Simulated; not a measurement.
# One shape, several levels: doublet [C2F4]+

Wanted: a comparison of 5 runs (UB2PLYP/6-31G*, UCAM-B3LYP/6-31G*, USVWN5/6-31G*, UB3LYP/6-31G*, UCCSD/6-31G*) of doublet [C2F4]+. 

The results are computed with an electronic-structure code.

41 further runs of the same task are left out: 41 set aside as unsound or not needed.

**Experimental background.**

Tetrafluoroethylene, C₂F₄: measured energies and geometry of the free molecule

These values for gaseous C₂F₄ come from reference works. Dissociative photoionization gives 0 K onsets of 13.717 ± 0.007 eV for CF₃⁺ + CF, 13.740 ± 0.01 eV for CF⁺ + CF₃ and 14.16 ± 0.04 eV for CF₂⁺ + CF₂ [1]. The first two channels differ only in which fragment carries the charge, so their separation of 0.023 eV is the difference between the ionization energies of CF and CF₃. The 0 K onset for CF⁺ + CF₂ + F is 17.39 ± 0.06 eV [1]. It lies 3.65 eV above that for CF⁺ + CF₃, which corresponds to the energy needed to remove F from CF₃. Loss of F from excited states, giving C₂F₃⁺, sets in at 15.88 ± 0.03 eV [1]; this onset is better taken as an upper limit to the ground-state reaction energy than as that energy itself.

The first ionization potential is 10.12 eV [2], close to the well-known adiabatic value. A vertical energy calculated at the neutral geometry lies higher, because the C=C bond lengthens on ionization.

The C–F bond length from gas electron diffraction is 1.319 Å [5]. The F–C–F angle is given as 112.4° [4] and as 114° [3]; the latter is an older, rounded value, and the former is preferred.

The compiled formation enthalpies are doubtful. They are −155.5 kcal/mol at 298.15 K and −154.68 kcal/mol at 0 K [7], and −650.6 kJ/mol [6], which is the 298.15 K value in other units and not independent support. All are old and not negative enough: the usual room-temperature value is now about −675 kJ/mol.

Sources

[1] a printed reference work, on dissociative photoionization thermochemistry of fluorinated ethenes
[2] a printed reference work, on ionization potentials of molecular species
[3] a printed reference work, on bond angles and electron pair repulsion in molecules
[4] a printed reference work, on molecular geometry and bond angles from electron pair domains
[5] a printed reference work, on gas-phase molecular structures of organic and organometallic molecules
[6] a printed reference work, on thermochemistry of gases and solids in plasma processing
[7] a printed reference work, on thermochemical properties of small carbon compounds

The runs below aren't set against these values.

## (1) Starting point

[C2F4]+: 6 atoms, total charge +1, spin state doublet. SMILES of the parent species: `FC(F)=C(F)F`. The shape is that of a PBE0-D4/def2-TZVP optimisation. That shape belongs to the parent species and isn't relaxed for this state.

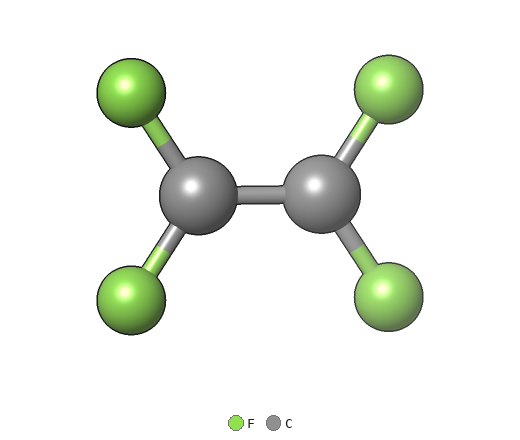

The structure, seen from a chosen angle (fluorine green, carbon grey).

## (2) A single-point energy at UB2PLYP/6-31G(d) (spherical functions) (run 1)

in.yaml reads:

```yaml
crystal:
  periodic: [false, false, false]
  atoms:
    - {symbol: F, position_ang: [1.169200, -1.134500, -0.708000]}
    - {symbol: C, position_ang: [0.202500, -0.640200, 0.025700]}
    - {symbol: F, position_ang: [-0.337500, -1.520600, 0.832300]}
    - {symbol: C, position_ang: [-0.188400, 0.618800, -0.041100]}
    - {symbol: F, position_ang: [0.351500, 1.499300, -0.847600]}
    - {symbol: F, position_ang: [-1.155200, 1.113100, 0.692600]}
basis:
  gaussian: {orbitals: 6-31G_st_-spherical.json}
total_charge: 1
magnetization: {spin_polarized: true, initial_magnetization: 1}
hamiltonian: {xc: {name: B2PLYP}}
correlation: {frozen_orbitals: {C: 1, F: 1}}
accuracy: high
output: {orbitals: {seedname: orbitals}}
```

The basis set 6-31G* is read from a file made from the Basis Set Exchange's data (not shown).

Started as:

```console
dft run in.yaml --threads 1 --pin off --max-ram 3480MiB --events-out events.jsonl --progress --plain --runs-dir runs
```

What it wrote:

```text
Warning: RAYON_NUM_THREADS=1 ignored (pool sized by the plan → 1); use --threads N
Functional definition: B2PLYP
  name "B2PLYP"
  parameter a = 0.53
  parameter c = 0.27
  exchange = (1 - a)*b88_x + a*exact_x
  correlation = (1 - c)*lyp_c + c*(mp2_os + mp2_ss)
1875 factors; integrals over basis functions are off by at most 3.1e-9 eV
mean field evaluation 1: about -12905.7248 eV, gradient 4.0e1 eV
mean field evaluation 2: about -12905.7693 eV, gradient 4.0e1 eV
mean field evaluation 4: about -12910.5531 eV, gradient 2.0e0 eV
mean field evaluation 8: about -12910.5748 eV, gradient 1.3e-1 eV
mean field evaluation 16: about -12910.5750 eV, gradient 1.1e-4 eV
mean field -12910.57501213 eV, -474.4548805937 hartree, gradient 6.1e-8 eV, S^2 0.752514; 0 other end points of the search recorded, 0 dependent functions left out
6 core orbitals not correlated: weight in the atoms' cores, before any rotation towards them, 1.000 or more for the frozen orbitals, at most 0.000 for the correlated occupied ones
reference -12910.57502594 eV, -474.4548811013 hartree; 18, 17 occupied and 60, 61 virtual orbitals, 1875 factors
second order -30.43721697 eV of doubles, -0.00000000 eV of singles
Total energy: -12918.79307452 eV, -474.7568888163 hartree
```

It took 13 s on 1 thread of Arm Neoverse V1, shared host; peak memory 0.39 GiB.

## (3) A single-point energy at UCAM-B3LYP/6-31G(d) (spherical functions) (run 2)

run.yaml reads:

```yaml
basis:
  gaussian: {orbitals: 6-31G_st_-spherical.json}
crystal:
  periodic: [false, false, false]
  atoms:
    - {symbol: F, position_ang: [1.169200, -1.134500, -0.708000]}
    - {symbol: C, position_ang: [0.202500, -0.640200, 0.025700]}
    - {symbol: F, position_ang: [-0.337500, -1.520600, 0.832300]}
    - {symbol: C, position_ang: [-0.188400, 0.618800, -0.041100]}
    - {symbol: F, position_ang: [0.351500, 1.499300, -0.847600]}
    - {symbol: F, position_ang: [-1.155200, 1.113100, 0.692600]}
total_charge: 1
magnetization: {spin_polarized: true, initial_magnetization: 1}
hamiltonian: {xc: {name: CAM-B3LYP}}
accuracy: high
output: {orbitals: {seedname: orbitals}}
```

The basis set 6-31G* is read from a file made from the Basis Set Exchange's data (not shown).

Started as:

```console
dft run run.yaml --threads 1 --pin off --max-ram 3480MiB --events-out events.jsonl --progress --plain --runs-dir runs
```

What it wrote:

```text
Warning: RAYON_NUM_THREADS=1 ignored (pool sized by the plan → 1); use --threads N
Functional definition: CAM-B3LYP
  name "CAM-B3LYP"
  parameter alpha = 0.19
  parameter beta = 0.46
  parameter omega = 0.33/bohr
  parameter ac = 0.81
  exchange = (1 - alpha - beta)*b88_x + beta*b88_x_sr(omega) + alpha*exact_x + beta*exact_x_lr(omega)
  correlation = (1 - ac)*vwn5_c + ac*lyp_c
1875 factors; integrals over basis functions are off by at most 3.1e-9 eV
344 factors; integrals over basis functions are off by at most 1.4e-9 eV
mean field evaluation 1: about -12920.0057 eV, gradient 4.3e1 eV
mean field evaluation 2: about -12913.8515 eV, gradient 6.4e1 eV
mean field evaluation 4: about -12925.3108 eV, gradient 5.9e-1 eV
mean field evaluation 8: about -12925.4930 eV, gradient 1.3e-2 eV
mean field evaluation 16: about -12925.4930 eV, gradient 3.2e-5 eV
mean field -12925.49300606 eV, -475.0031067589 hartree, gradient 5.4e-9 eV, S^2 0.751419; 0 other end points of the search recorded, 0 dependent functions left out
reference -12925.49301649 eV, -475.0031071421 hartree; 24, 23 occupied and 60, 61 virtual orbitals, 1875 factors
Total energy: -12925.49301649 eV, -475.0031071421 hartree
```

It took 12 s on 1 thread of Arm Neoverse V1, shared host; peak memory 0.43 GiB.

## (4) A single-point energy at USVWN5/6-31G(d) (spherical functions) (run 3)

job.yaml reads:

```yaml
crystal:
  periodic: [false, false, false]
  atoms:
    - {symbol: F, position_ang: [1.169200, -1.134500, -0.708000]}
    - {symbol: C, position_ang: [0.202500, -0.640200, 0.025700]}
    - {symbol: F, position_ang: [-0.337500, -1.520600, 0.832300]}
    - {symbol: C, position_ang: [-0.188400, 0.618800, -0.041100]}
    - {symbol: F, position_ang: [0.351500, 1.499300, -0.847600]}
    - {symbol: F, position_ang: [-1.155200, 1.113100, 0.692600]}
basis:
  gaussian:
    orbitals: 6-31G_st_-spherical.json
total_charge: 1
output: {orbitals: {seedname: orbitals}}
hamiltonian:
  xc: {name: SVWN5}
magnetization:
  spin_polarized: true
  initial_magnetization: 1
accuracy: high
```

The basis set 6-31G* is read from a file made from the Basis Set Exchange's data (not shown).

Started as:

```console
dft run job.yaml --threads 1 --pin off --max-ram 3480MiB --events-out events.jsonl --progress --plain --runs-dir runs
```

What it wrote:

```text
Warning: RAYON_NUM_THREADS=1 ignored (pool sized by the plan → 1); use --threads N
Functional definition: SVWN5
  name "SVWN5"
  exchange = slater_x
  correlation = vwn5_c
1875 factors; integrals over basis functions are off by at most 3.1e-9 eV
mean field evaluation 1: about -12838.4447 eV, gradient 3.7e1 eV
mean field evaluation 2: about -12829.4800 eV, gradient 6.8e1 eV
mean field evaluation 4: about -12842.2889 eV, gradient 1.0e0 eV
mean field evaluation 8: about -12842.2804 eV, gradient 8.5e-2 eV
mean field evaluation 16: about -12842.2804 eV, gradient 9.1e-6 eV
mean field -12842.28040500 eV, -471.9451000735 hartree, gradient 1.6e-8 eV, S^2 0.750506; 0 other end points of the search recorded, 0 dependent functions left out
reference -12842.28040622 eV, -471.9451001182 hartree; 24, 23 occupied and 60, 61 virtual orbitals, 1875 factors
Total energy: -12842.28040622 eV, -471.9451001182 hartree
```

Wall time 4.5 s (1 thread of Arm Neoverse V1, shared host); peak memory 0.23 GiB.

Run 4 isn't shown in full; the table further down has it.

## (5) A single-point energy at UCCSD/6-31G(d) (spherical functions) (run 5)

in.yaml: that of step 2 with these lines changed.

```diff
@@ -10,8 +10,13 @@
 basis:
-  gaussian: {orbitals: 6-31G_st_-spherical.json}
+  gaussian:
+    orbitals: 6-31G_st_-spherical.json
 total_charge: 1
-magnetization: {spin_polarized: true, initial_magnetization: 1}
-hamiltonian: {xc: {name: B2PLYP}}
-correlation: {frozen_orbitals: {C: 1, F: 1}}
+magnetization:
+  spin_polarized: true
+  initial_magnetization: 1
+correlation:
+  method: ccsd
+  frozen_orbitals: {C: 1, F: 1}
 accuracy: high
-output: {orbitals: {seedname: orbitals}}
+scf:
+  omitted_lower_state_checks: [cluster_reference, increment]
```

The basis set 6-31G* is read from a file made from the Basis Set Exchange's data (not shown).

Started as:

```console
dft run in.yaml --threads 1 --pin off --max-ram 3480MiB --events-out events.jsonl --progress --plain --runs-dir runs
```

What it wrote (excerpt; [...] marks lines left out):

```text
Warning: RAYON_NUM_THREADS=1 ignored (pool sized by the plan → 1); use --threads N
Functional definition: HF
  name "HF"
[...]
1875 factors; integrals over basis functions are off by at most 3.1e-9 eV
[...]
mean field -12872.56871694 eV, -473.0581750072 hartree, gradient 1.4e-8 eV, S^2 0.754683; 0 other end points of the search recorded, 0 dependent functions left out
6 core orbitals not correlated: weight in the atoms' cores, before any rotation towards them, 1.000 or more for the frozen orbitals, at most 0.000 for the correlated occupied ones
reference -12872.56871694 eV, -473.0581750072 hartree; 18, 17 occupied and 60, 61 virtual orbitals, 1875 factors
second order -24.61182946 eV of doubles, -0.00000000 eV of singles
cycle   1  -24.01757099 eV  change    5.9e-1 eV  update   1.5e-1
[...]
cycle  22  -24.91272965 eV  change   1.2e-10 eV  update  6.3e-10
Total energy: -12897.48144659 eV, -473.9737009354 hartree
Checks for a lower state left out: cluster_reference, increment
```

Wall time 78 s (1 thread of Arm Neoverse V1, shared host); peak memory 1.1 GiB.

## (6) The series

```
run                                    level  frozen core orbitals  Cartesian functions  energy (Eh)  HOMO energy (eV)  LUMO energy (eV)   ⟨S²⟩  wall time
  1     UB2PLYP/6-31G* (spherical functions)                     6                   no  -474.756889            -17.83            -11.31  0.753       13 s
  2  UCAM-B3LYP/6-31G* (spherical functions)                     –                   no  -475.003107            -17.56            -11.47  0.751       12 s
  3      USVWN5/6-31G* (spherical functions)                     –                   no  -471.945100            -14.53            -13.81  0.751      4.5 s
  4      UB3LYP/6-31G* (Cartesian functions)                     –                  yes  -475.135891            -15.87            -12.94  0.751       11 s
  5       UCCSD/6-31G* (spherical functions)                     6                   no  -473.973701                 –                 –  0.755       78 s
```

## (7) Outcome

| quantity | value |
| --- | --- |
| run 5: total energy | -473.97370 Eh |
| run 5: correlation energy (6 core orbitals frozen) | -915.5 mEh |
| run 5: ⟨S²⟩ of the reference determinant | 0.755 |
| run 5: T1 diagnostic | 0.021 |

Totals of different functionals can't be ranked against each other. All runs together took 2 min, the longest 78 s.
